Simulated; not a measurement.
**H4Si: levels of theory**

Aim: for H4Si, compare levels of theory; the runs are relaxing the atoms and phonons.

Program: an electronic-structure code. Level of theory: DFT PBE, Gaussian basis def2-SVP, and further levels as typed in the inputs. These are calculated values, not measurements.

**Experimental background.**

All values here are for the gas-phase molecule and come from reference works, so they suit general comparison rather than fine tests. The Si–H bond length is given as 1.480 ± 0.005 Å [3], with 1.479 Å [1] and 1.481 Å [2] beside it.

The vibrational fundamentals include the symmetric stretch ν₁ (a₁) at 2187.0 cm⁻¹, the antisymmetric stretch ν₃ (t₂) at 2190.6 cm⁻¹ and the bend ν₄ (t₂) at 914.2 cm⁻¹ [7]. Anharmonicity puts the observed stretches roughly 80 cm⁻¹ below harmonic frequencies, far more than the gap between the two.

The standard enthalpy of formation of the gas is 34.3 kJ/mol [4]; another compilation gives 8.2 kcal/mol at 298.15 K [6], which is the same value within rounding. Relative to a static reaction energy from solid silicon and H₂, zero-point motion raises the enthalpy by about 20 kJ/mol, and thermal terms at room temperature lower it by about 10 kJ/mol.

The first ionisation energy is 11.00 ± 0.02 eV [10]. This corresponds to the adiabatic threshold; vertical ionisation lies more than 1 eV higher, because the cation distorts strongly from the tetrahedral shape.

For the Si 2p core level, Rydberg series limits in soft X-ray absorption lie at 107.2 eV (2p₃/₂) and 107.8 eV (2p₁/₂) [9]. The difference of 0.6 eV is the spin-orbit splitting. Photoelectron spectroscopy gives a Si 2p binding energy of 107.1 eV [12], slightly below both limits.

Gas-kinetic measurements give Arrhenius activation energies for hydrogen abstraction. For attack by CF₃ they are 4.9 kcal/mol with SiH₄ and 6.0 kcal/mol with SiD₄; for CH₃ they are 6.9 and 8.2 kcal/mol [8]. Deuteration thus raises the activation energy by 1.1 and 1.3 kcal/mol, in the direction expected from the lower zero-point energy of the Si–D bond. These are fitted rate parameters, not classical barrier heights.

The remaining values are less secure. The bend ν₂ (e) is listed at 974.6 cm⁻¹ [7], a little above the usual value of about 970 cm⁻¹. Stretching frequencies of 2180 cm⁻¹ (symmetric) and 2183 cm⁻¹ (antisymmetric) [1] are old and several cm⁻¹ too low. A formation enthalpy of 30.54 kJ/mol [5] is likewise an older figure, below the now usual 34 kJ/mol. The average dipole polarizability of 5.44 × 10⁻²⁴ cm³ [11] is unusually high, the usual value being about 4.8 × 10⁻²⁴ cm³.

Sources

[1] a printed reference work, on XH stretching frequencies of simple hydrides
[2] a printed reference work, on equilibrium geometries of small hydride molecules
[3] a printed reference work, on bond lengths and angles of inorganic molecules
[4] a printed reference work, on standard thermodynamic data of inorganic substances
[5] a printed reference work, on standard thermochemical data of inorganic and organic substances
[6] a printed reference work, on standard thermochemical properties of inorganic compounds
[7] a printed reference work, on vibrational frequencies of small polyatomic molecules
[8] a printed reference work, on gas-phase hydrogen abstraction by radicals from silanes
[9] a printed reference work, on synchrotron absorption and photoionization spectroscopy of molecules
[10] a printed reference work, on ionisation energies of gas-phase atoms and small molecules
[11] a printed reference work, on average electric dipole polarizabilities of molecules
[12] a printed reference work, on core-level binding energies from photoelectron spectroscopy

The runs below aren't set against these values.

## (1) Starting point

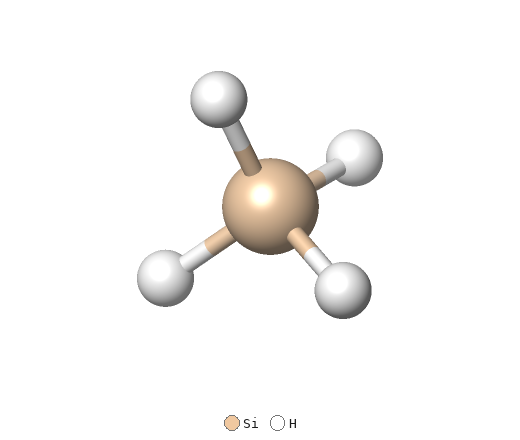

Start, viewed from a chosen angle; silicon light orange, hydrogen white.

Coordinates:

```xyz
5

Si    0.0000    0.0000    0.0000
H    -0.1670    1.2157   -0.8104
H    -0.7404    0.1466    1.2620
H     1.4272   -0.2037    0.2898
H    -0.5198   -1.1586   -0.7415
```

## (2) Relaxing the atoms: H4Si

input.yaml

```yaml
crystal:
  periodic: [false, false, false]
  atoms:
    - { symbol: Si, position_ang: [0.0, 0.0, 2.0e-06] }
    - { symbol: H, position_ang: [-0.166975, 1.215688, -0.810354] }
    - { symbol: H, position_ang: [-0.740425, 0.146637, 1.262036] }
    - { symbol: H, position_ang: [1.427218, -0.20371, 0.289838] }
    - { symbol: H, position_ang: [-0.519818, -1.158615, -0.741522] }
basis:
  gaussian: { orbitals: def2-SVP }
hamiltonian:
  xc: pbe
relax:
  f_tol: 0.003
  max_steps: 150
output:
  orbitals: {}
```

Started as:

```sh
dft run input.yaml --threads 4 --pin off --max-ram 10240MiB --backend cpu --events-out ev --progress --plain --runs-dir out
```

The log of the run (excerpt; [...] marks lines left out):

```text
Warning: RAYON_NUM_THREADS=4 ignored (pool sized by the plan → 4); use --threads N
[...]
Functional definition: PBE
[...]
428 factors; their error is unknown
[...]
mean field -7935.25276580 eV, -291.6151604355 hartree, gradient 2.3e-5 eV, S^2 0.000000; 0 other end points of the search recorded, 0 dependent functions left out
[...]
reference -7935.25279237 eV, -291.6151614122 hartree; 9, 9 occupied and 29, 29 virtual orbitals, 428 factors
relax step   1: F+E_penalty+E_count = -7935.25276580 eV  Δ(F+E_penalty+E_count) = +0.000e0 eV  max|allowed force component| = 5.884e-1 eV/Å  Δτ_max = 0.0000 Å  (19 SCF iters, accepted)
[...]
relax step   3: F+E_penalty+E_count = -7935.29098959 eV  Δ(F+E_penalty+E_count) = -2.870e-3 eV  max|allowed force component| = 3.084e-3 eV/Å  Δτ_max = 0.0088 Å  (23 SCF iters, accepted)
[...]
relax step   4: F+E_penalty+E_count = -7935.29099074 eV  Δ(F+E_penalty+E_count) = -1.154e-6 eV  max|allowed force component| = 3.281e-6 eV/Å  Δτ_max = 0.0002 Å  (14 SCF iters, accepted)
428 factors; their error is unknown
mean field -7935.29099074 eV, -291.6165651764 hartree, gradient 1.4e-5 eV, S^2 0.000000; 1 other end points of the search recorded, 0 dependent functions left out
[...]
reference -7935.29101752 eV, -291.6165661603 hartree; 9, 9 occupied and 29, 29 virtual orbitals, 428 factors
Total energy: -7935.29101752 eV, -291.6165661603 hartree
Atom 0 at     0.000001     0.000000     0.000000 Å, force    -0.000000    -0.000000     0.000000 eV/Å
Atom 1 at    -0.170637     1.242374    -0.828148 Å, force    -0.000001     0.000003    -0.000002 eV/Å
Atom 2 at    -0.756674     0.149847     1.289740 Å, force    -0.000002     0.000001     0.000003 eV/Å
Atom 3 at     1.458548    -0.208174     0.296207 Å, force     0.000003    -0.000001     0.000000 eV/Å
Atom 4 at    -0.531238    -1.184047    -0.757798 Å, force    -0.000001    -0.000003    -0.000002 eV/Å
Dipole moment:     0.000000     0.000000    -0.000000 e Å
```

Wall time 1 s (4 threads of AMD EPYC 9R45 (Zen 5), shared host); peak memory 0.1 GiB.

The steps of the relaxation:

| step | energy from step 1 (eV) | largest force component (eV/Å) |
| --- | --- | --- |
| 1 | 0.0000 | 0.5884 |
| 2 | -0.0354 | 0.1558 |
| 3 | -0.0382 | 0.0031 |
| 4 | -0.0382 | 0.0000 |

Step 1 is the start.

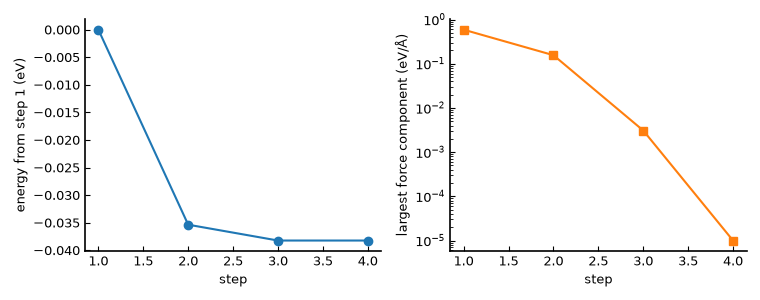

Energy and largest force along the relaxation.

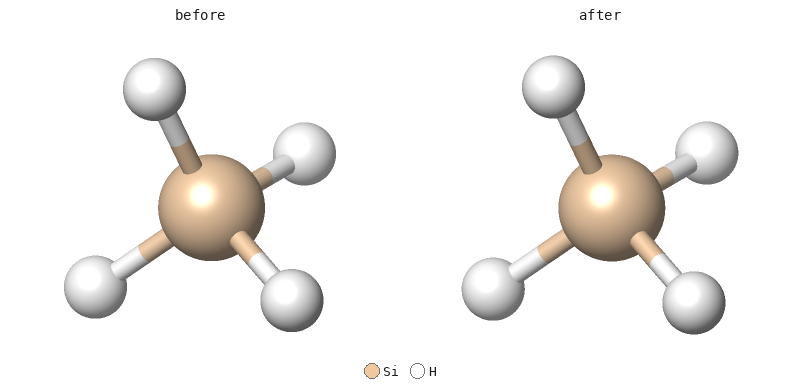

Before and after, at one scale.

Before: Bond lengths: Si1–H2 1.471 Å, Si1–H3 1.471 Å, Si1–H4 1.471 Å, Si1–H5 1.471 Å. Angles: H2–Si1–H3 109.5°, H2–Si1–H4 109.5°, H2–Si1–H5 109.5°, H3–Si1–H4 109.5°, H3–Si1–H5 109.5°, H4–Si1–H5 109.5°.

After: Bond lengths: Si1–H2 1.503 Å, Si1–H3 1.503 Å, Si1–H4 1.503 Å, Si1–H5 1.503 Å. Angles: H2–Si1–H3 109.5°, H2–Si1–H4 109.5°, H2–Si1–H5 109.5°, H3–Si1–H4 109.5°, H3–Si1–H5 109.5°, H4–Si1–H5 109.5°.

## (3) Phonons

It takes the final geometry of step 2.

input.yaml

```yaml
crystal:
  periodic: [false, false, false]
  atoms:
    - { symbol: Si, position_ang: [6.2e-07, 3.0e-07, 2.8e-07] }
    - { symbol: H, position_ang: [-0.17063655, 1.24237351, -0.82814823] }
    - { symbol: H, position_ang: [-0.75667418, 0.14984719, 1.28973952] }
    - { symbol: H, position_ang: [1.45854825, -0.20817449, 0.29620673] }
    - { symbol: H, position_ang: [-0.53123815, -1.18404651, -0.7577983] }
basis:
  gaussian: { orbitals: def2-SVP }
hamiltonian:
  xc: pbe
phonons: {}
```

Started as:

```sh
dft run input.yaml --threads 4 --pin off --max-ram 10240MiB --backend cpu --events-out ev --progress --plain --runs-dir out
```

The log of the run (excerpt; [...] marks lines left out):

```text
Warning: RAYON_NUM_THREADS=4 ignored (pool sized by the plan → 4); use --threads N
[...]
Functional definition: PBE
[...]
428 factors; their error is unknown
[...]
mean field -7935.29099074 eV, -291.6165651764 hartree, gradient 2.2e-5 eV, S^2 0.000000; 0 other end points of the search recorded, 0 dependent functions left out
[...]
reference -7935.29101752 eV, -291.6165661603 hartree; 9, 9 occupied and 29, 29 virtual orbitals, 428 factors
[...]
428 factors; their error is unknown
[...]
mean field -7935.29090469 eV, -291.6165620139 hartree, gradient 1.6e-6 eV, S^2 0.000000; 0 other end points of the search recorded, 0 dependent functions left out
[...]
reference -7935.29093146 eV, -291.6165629979 hartree; 9, 9 occupied and 29, 29 virtual orbitals, 428 factors
[...]
428 factors; their error is unknown
[...]
428 factors; their error is unknown
mean field -7935.29096118 eV, -291.6165640900 hartree, gradient 1.5e-6 eV, S^2 0.000000; 0 other end points of the search recorded, 0 dependent functions left out
[...]
reference -7935.29098795 eV, -291.6165650739 hartree; 9, 9 occupied and 29, 29 virtual orbitals, 428 factors
Total energy: -7935.29101752 eV, -291.6165661603 hartree
Atom 0 at     0.000001     0.000000     0.000000 Å, force     0.000000    -0.000000    -0.000000 eV/Å
Atom 1 at    -0.170637     1.242374    -0.828148 Å, force    -0.000001     0.000003    -0.000002 eV/Å
Atom 2 at    -0.756674     0.149847     1.289740 Å, force    -0.000002     0.000001     0.000003 eV/Å
Atom 3 at     1.458548    -0.208174     0.296207 Å, force     0.000003    -0.000001     0.000000 eV/Å
Atom 4 at    -0.531238    -1.184047    -0.757798 Å, force    -0.000001    -0.000003    -0.000002 eV/Å
Dipole moment:    -0.000000     0.000000     0.000000 e Å
Vibrations: 867.66 867.67 867.67 938.94 938.95 2172.04 2187.93 2187.93 2187.93 cm⁻¹, zero-point energy 0.819333 eV
```

Run time: 1.2 s. Hardware: 4 threads of AMD EPYC 9R45 (Zen 5), shared host; peak memory 0.1 GiB.

## (4) Relaxing the atoms: PBE, Gaussian basis def2-TZVP

It takes the final geometry of step 2.

Changes to input.yaml since step 3:

```diff
@@ -9,5 +9,7 @@
 basis:
-  gaussian: { orbitals: def2-SVP }
+  gaussian: { orbitals: def2-TZVP }
 hamiltonian:
   xc: pbe
-phonons: {}
+relax:
+  f_tol: 0.003
+  max_steps: 100
```

Started as:

```sh
dft run input.yaml --threads 4 --pin off --max-ram 10240MiB --backend cpu --events-out ev --progress --plain --runs-dir out
```

The log of the run (excerpt; [...] marks lines left out):

```text
Warning: RAYON_NUM_THREADS=4 ignored (pool sized by the plan → 4); use --threads N
[...]
Functional definition: PBE
[...]
428 factors; their error is unknown
[...]
mean field -7938.13314177 eV, -291.7210123002 hartree, gradient 5.8e-5 eV, S^2 0.000000; 0 other end points of the search recorded, 0 dependent functions left out
[...]
reference -7938.13317658 eV, -291.7210135793 hartree; 9, 9 occupied and 52, 52 virtual orbitals, 428 factors
relax step   1: F+E_penalty+E_count = -7938.13314177 eV  Δ(F+E_penalty+E_count) = +0.000e0 eV  max|allowed force component| = 1.560e-1 eV/Å  Δτ_max = 0.0000 Å  (20 SCF iters, accepted)
[...]
relax step   2: F+E_penalty+E_count = -7938.13598817 eV  Δ(F+E_penalty+E_count) = -2.846e-3 eV  max|allowed force component| = 3.903e-2 eV/Å  Δτ_max = 0.0071 Å  (21 SCF iters, accepted)
[...]
relax step   3: F+E_penalty+E_count = -7938.13617418 eV  Δ(F+E_penalty+E_count) = -1.860e-4 eV  max|allowed force component| = 2.277e-4 eV/Å  Δτ_max = 0.0023 Å  (18 SCF iters, accepted)
428 factors; their error is unknown
[...]
mean field -7938.13617418 eV, -291.7211237390 hartree, gradient 3.3e-6 eV, S^2 0.000000; 1 other end points of the search recorded, 0 dependent functions left out
[...]
reference -7938.13620893 eV, -291.7211250161 hartree; 9, 9 occupied and 52, 52 virtual orbitals, 428 factors
Total energy: -7938.13620893 eV, -291.7211250161 hartree
Atom 0 at     0.000001     0.000000     0.000000 Å, force     0.000000    -0.000000    -0.000000 eV/Å
Atom 1 at    -0.169571     1.234616    -0.822977 Å, force    -0.000027     0.000194    -0.000129 eV/Å
Atom 2 at    -0.751949     0.148912     1.281686 Å, force    -0.000118     0.000023     0.000201 eV/Å
Atom 3 at     1.449441    -0.206875     0.294357 Å, force     0.000228    -0.000033     0.000046 eV/Å
Atom 4 at    -0.527921    -1.176653    -0.753067 Å, force    -0.000083    -0.000185    -0.000118 eV/Å
Dipole moment:     0.000000    -0.000000    -0.000000 e Å
```

It took 0.39 s on 4 threads of AMD EPYC 9R45 (Zen 5), shared host; peak memory 0.12 GiB.

Relaxation path:

| step | energy from step 1 (eV) | largest force component (eV/Å) |
| --- | --- | --- |
| 1 | 0.0000 | 0.1560 |
| 2 | -0.0028 | 0.0390 |
| 3 | -0.0030 | 0.0002 |

Step 1 is the start.

Before: Bond lengths: Si1–H2 1.503 Å, Si1–H3 1.503 Å, Si1–H4 1.503 Å, Si1–H5 1.503 Å. Angles: H2–Si1–H3 109.5°, H2–Si1–H4 109.5°, H2–Si1–H5 109.5°, H3–Si1–H4 109.5°, H3–Si1–H5 109.5°, H4–Si1–H5 109.5°.

After: Bond lengths: Si1–H2 1.493 Å, Si1–H3 1.493 Å, Si1–H4 1.493 Å, Si1–H5 1.493 Å. Angles: H2–Si1–H3 109.5°, H2–Si1–H4 109.5°, H2–Si1–H5 109.5°, H3–Si1–H4 109.5°, H3–Si1–H5 109.5°, H4–Si1–H5 109.5°.

## (5) Phonons

It takes the final geometry of step 4.

input.yaml

```yaml
crystal:
  periodic: [false, false, false]
  atoms:
    - { symbol: Si, position_ang: [6.3e-07, 3.2e-07, 2.9e-07] }
    - { symbol: H, position_ang: [-0.16957122, 1.23461609, -0.8229772] }
    - { symbol: H, position_ang: [-0.7519495, 0.14891164, 1.28168631] }
    - { symbol: H, position_ang: [1.44944103, -0.20687479, 0.29435719] }
    - { symbol: H, position_ang: [-0.52792096, -1.17665325, -0.75306658] }
basis:
  gaussian: { orbitals: def2-TZVP }
hamiltonian:
  xc: pbe
phonons: {}
```

Started as:

```sh
dft run input.yaml --threads 4 --pin off --max-ram 10240MiB --backend cpu --events-out ev --progress --plain --runs-dir out
```

The log of the run (excerpt; [...] marks lines left out):

```text
Warning: RAYON_NUM_THREADS=4 ignored (pool sized by the plan → 4); use --threads N
[...]
Functional definition: PBE
[...]
428 factors; their error is unknown
[...]
mean field -7938.13617418 eV, -291.7211237390 hartree, gradient 5.8e-5 eV, S^2 0.000000; 0 other end points of the search recorded, 0 dependent functions left out
[...]
reference -7938.13620893 eV, -291.7211250161 hartree; 9, 9 occupied and 52, 52 virtual orbitals, 428 factors
[...]
428 factors; their error is unknown
[...]
mean field -7938.13608753 eV, -291.7211205549 hartree, gradient 5.8e-7 eV, S^2 0.000000; 0 other end points of the search recorded, 0 dependent functions left out
[...]
reference -7938.13612229 eV, -291.7211218321 hartree; 9, 9 occupied and 52, 52 virtual orbitals, 428 factors
[...]
428 factors; their error is unknown
[...]
428 factors; their error is unknown
mean field -7938.13614418 eV, -291.7211226368 hartree, gradient 1.4e-6 eV, S^2 0.000000; 0 other end points of the search recorded, 0 dependent functions left out
[...]
reference -7938.13617893 eV, -291.7211239138 hartree; 9, 9 occupied and 52, 52 virtual orbitals, 428 factors
Total energy: -7938.13620893 eV, -291.7211250161 hartree
Atom 0 at     0.000001     0.000000     0.000000 Å, force     0.000000    -0.000000    -0.000000 eV/Å
Atom 1 at    -0.169571     1.234616    -0.822977 Å, force    -0.000026     0.000192    -0.000128 eV/Å
Atom 2 at    -0.751950     0.148912     1.281686 Å, force    -0.000117     0.000023     0.000200 eV/Å
Atom 3 at     1.449441    -0.206875     0.294357 Å, force     0.000226    -0.000032     0.000046 eV/Å
Atom 4 at    -0.527921    -1.176653    -0.753067 Å, force    -0.000082    -0.000183    -0.000117 eV/Å
Dipole moment:    -0.000000     0.000000     0.000000 e Å
Vibrations: 871.95 871.95 871.96 939.58 939.59 2173.46 2188.00 2188.01 2188.01 cm⁻¹, zero-point energy 0.820310 eV
```

It took 0.73 s on 4 threads of AMD EPYC 9R45 (Zen 5), shared host; peak memory 0.12 GiB.

## (6) Relaxing the atoms: B3LYP, Gaussian basis def2-TZVP

It takes the final geometry of step 2.

input.yaml

```yaml
crystal:
  periodic: [false, false, false]
  atoms:
    - { symbol: Si, position_ang: [6.2e-07, 3.0e-07, 2.8e-07] }
    - { symbol: H, position_ang: [-0.17063655, 1.24237351, -0.82814823] }
    - { symbol: H, position_ang: [-0.75667418, 0.14984719, 1.28973952] }
    - { symbol: H, position_ang: [1.45854825, -0.20817449, 0.29620673] }
    - { symbol: H, position_ang: [-0.53123815, -1.18404651, -0.7577983] }
basis:
  gaussian: { orbitals: def2-TZVP }
hamiltonian:
  xc: b3lyp
relax:
  f_tol: 0.003
  max_steps: 100
```

Started as:

```sh
dft run input.yaml --threads 4 --pin off --max-ram 10240MiB --backend cpu --events-out ev --progress --plain --runs-dir out
```

The log of the run (excerpt; [...] marks lines left out):

```text
Warning: RAYON_NUM_THREADS=4 ignored (pool sized by the plan → 4); use --threads N
[...]
Functional definition: B3LYP
[...]
437 factors; their error is unknown
[...]
mean field -7943.43174802 eV, -291.9157324882 hartree, gradient 2.7e-5 eV, S^2 0.000000; 0 other end points of the search recorded, 0 dependent functions left out
[...]
reference -7943.43196050 eV, -291.9157402968 hartree; 9, 9 occupied and 52, 52 virtual orbitals, 437 factors
relax step   1: F+E_penalty+E_count = -7943.43174802 eV  Δ(F+E_penalty+E_count) = +0.000e0 eV  max|allowed force component| = 3.832e-1 eV/Å  Δτ_max = 0.0000 Å  (20 SCF iters, accepted)
[...]
relax step   2: F+E_penalty+E_count = -7943.44876997 eV  Δ(F+E_penalty+E_count) = -1.702e-2 eV  max|allowed force component| = 8.914e-2 eV/Å  Δτ_max = 0.0173 Å  (20 SCF iters, accepted)
[...]
relax step   3: F+E_penalty+E_count = -7943.44969266 eV  Δ(F+E_penalty+E_count) = -9.227e-4 eV  max|allowed force component| = 1.200e-3 eV/Å  Δτ_max = 0.0051 Å  (21 SCF iters, accepted)
437 factors; their error is unknown
[...]
mean field -7943.44969266 eV, -291.9163919417 hartree, gradient 3.4e-5 eV, S^2 0.000000; 1 other end points of the search recorded, 0 dependent functions left out
[...]
reference -7943.44990414 eV, -291.9163997135 hartree; 9, 9 occupied and 52, 52 virtual orbitals, 437 factors
Total energy: -7943.44990414 eV, -291.9163997135 hartree
Atom 0 at     0.000001     0.000000     0.000000 Å, force    -0.000000     0.000000     0.000000 eV/Å
Atom 1 at    -0.168091     1.223838    -0.815793 Å, force    -0.000140     0.001022    -0.000681 eV/Å
Atom 2 at    -0.745385     0.147612     1.270497 Å, force    -0.000623     0.000123     0.001061 eV/Å
Atom 3 at     1.436787    -0.205069     0.291787 Å, force     0.001200    -0.000171     0.000244 eV/Å
Atom 4 at    -0.523312    -1.166381    -0.746492 Å, force    -0.000437    -0.000974    -0.000623 eV/Å
Dipole moment:     0.000000    -0.000000    -0.000000 e Å
```

It took 0.4 s on 4 threads of AMD EPYC 9R45 (Zen 5), shared host; peak memory 0.12 GiB.

Step by step:

```csv
step,E - E(step 1) (eV),largest force component (eV/Å)
1,0.0000,0.3832
2,-0.0170,0.0891
3,-0.0179,0.0012
```

Step 1 is the start.

Before: Bond lengths: Si1–H2 1.503 Å, Si1–H3 1.503 Å, Si1–H4 1.503 Å, Si1–H5 1.503 Å. Angles: H2–Si1–H3 109.5°, H2–Si1–H4 109.5°, H2–Si1–H5 109.5°, H3–Si1–H4 109.5°, H3–Si1–H5 109.5°, H4–Si1–H5 109.5°.

After: Bond lengths: Si1–H2 1.480 Å, Si1–H3 1.480 Å, Si1–H4 1.480 Å, Si1–H5 1.480 Å. Angles: H2–Si1–H3 109.5°, H2–Si1–H4 109.5°, H2–Si1–H5 109.5°, H3–Si1–H4 109.5°, H3–Si1–H5 109.5°, H4–Si1–H5 109.5°.

## (7) Phonons

It takes the final geometry of step 6.

input.yaml

```yaml
crystal:
  periodic: [false, false, false]
  atoms:
    - { symbol: Si, position_ang: [6.6e-07, 3.3e-07, 3.0e-07] }
    - { symbol: H, position_ang: [-0.16809095, 1.22383775, -0.8157926] }
    - { symbol: H, position_ang: [-0.7453849, 0.14761163, 1.27049709] }
    - { symbol: H, position_ang: [1.43678735, -0.20506882, 0.29178749] }
    - { symbol: H, position_ang: [-0.52331217, -1.16638089, -0.74649228] }
basis:
  gaussian: { orbitals: def2-TZVP }
hamiltonian:
  xc: b3lyp
phonons: {}
```

Started as:

```sh
dft run input.yaml --threads 4 --pin off --max-ram 10240MiB --backend cpu --events-out ev --progress --plain --runs-dir out
```

The log of the run (excerpt; [...] marks lines left out):

```text
Warning: RAYON_NUM_THREADS=4 ignored (pool sized by the plan → 4); use --threads N
[...]
Functional definition: B3LYP
[...]
437 factors; their error is unknown
[...]
mean field -7943.44969266 eV, -291.9163919417 hartree, gradient 2.7e-5 eV, S^2 0.000000; 0 other end points of the search recorded, 0 dependent functions left out
[...]
reference -7943.44990414 eV, -291.9163997135 hartree; 9, 9 occupied and 52, 52 virtual orbitals, 437 factors
[...]
437 factors; their error is unknown
[...]
mean field -7943.44960029 eV, -291.9163885473 hartree, gradient 2.8e-6 eV, S^2 0.000000; 0 other end points of the search recorded, 0 dependent functions left out
[...]
reference -7943.44981178 eV, -291.9163963191 hartree; 9, 9 occupied and 52, 52 virtual orbitals, 437 factors
[...]
437 factors; their error is unknown
[...]
437 factors; their error is unknown
mean field -7943.44965916 eV, -291.9163907105 hartree, gradient 8.9e-7 eV, S^2 0.000000; 0 other end points of the search recorded, 0 dependent functions left out
[...]
reference -7943.44987062 eV, -291.9163984816 hartree; 9, 9 occupied and 52, 52 virtual orbitals, 437 factors
Total energy: -7943.44990414 eV, -291.9163997135 hartree
Atom 0 at     0.000001     0.000000     0.000000 Å, force     0.000000    -0.000000    -0.000000 eV/Å
Atom 1 at    -0.168091     1.223838    -0.815793 Å, force    -0.000140     0.001021    -0.000681 eV/Å
Atom 2 at    -0.745385     0.147612     1.270497 Å, force    -0.000622     0.000123     0.001060 eV/Å
Atom 3 at     1.436787    -0.205069     0.291787 Å, force     0.001198    -0.000171     0.000243 eV/Å
Atom 4 at    -0.523312    -1.166381    -0.746492 Å, force    -0.000436    -0.000973    -0.000623 eV/Å
Dipole moment:    -0.000000     0.000000     0.000000 e Å
Vibrations: 923.36 923.36 923.37 977.78 977.79 2237.58 2244.38 2244.38 2244.39 cm⁻¹, zero-point energy 0.849068 eV
```

Run time: 0.81 s. Hardware: 4 threads of AMD EPYC 9R45 (Zen 5), shared host; peak memory 0.12 GiB.

(Continued in part 2 of 2.)
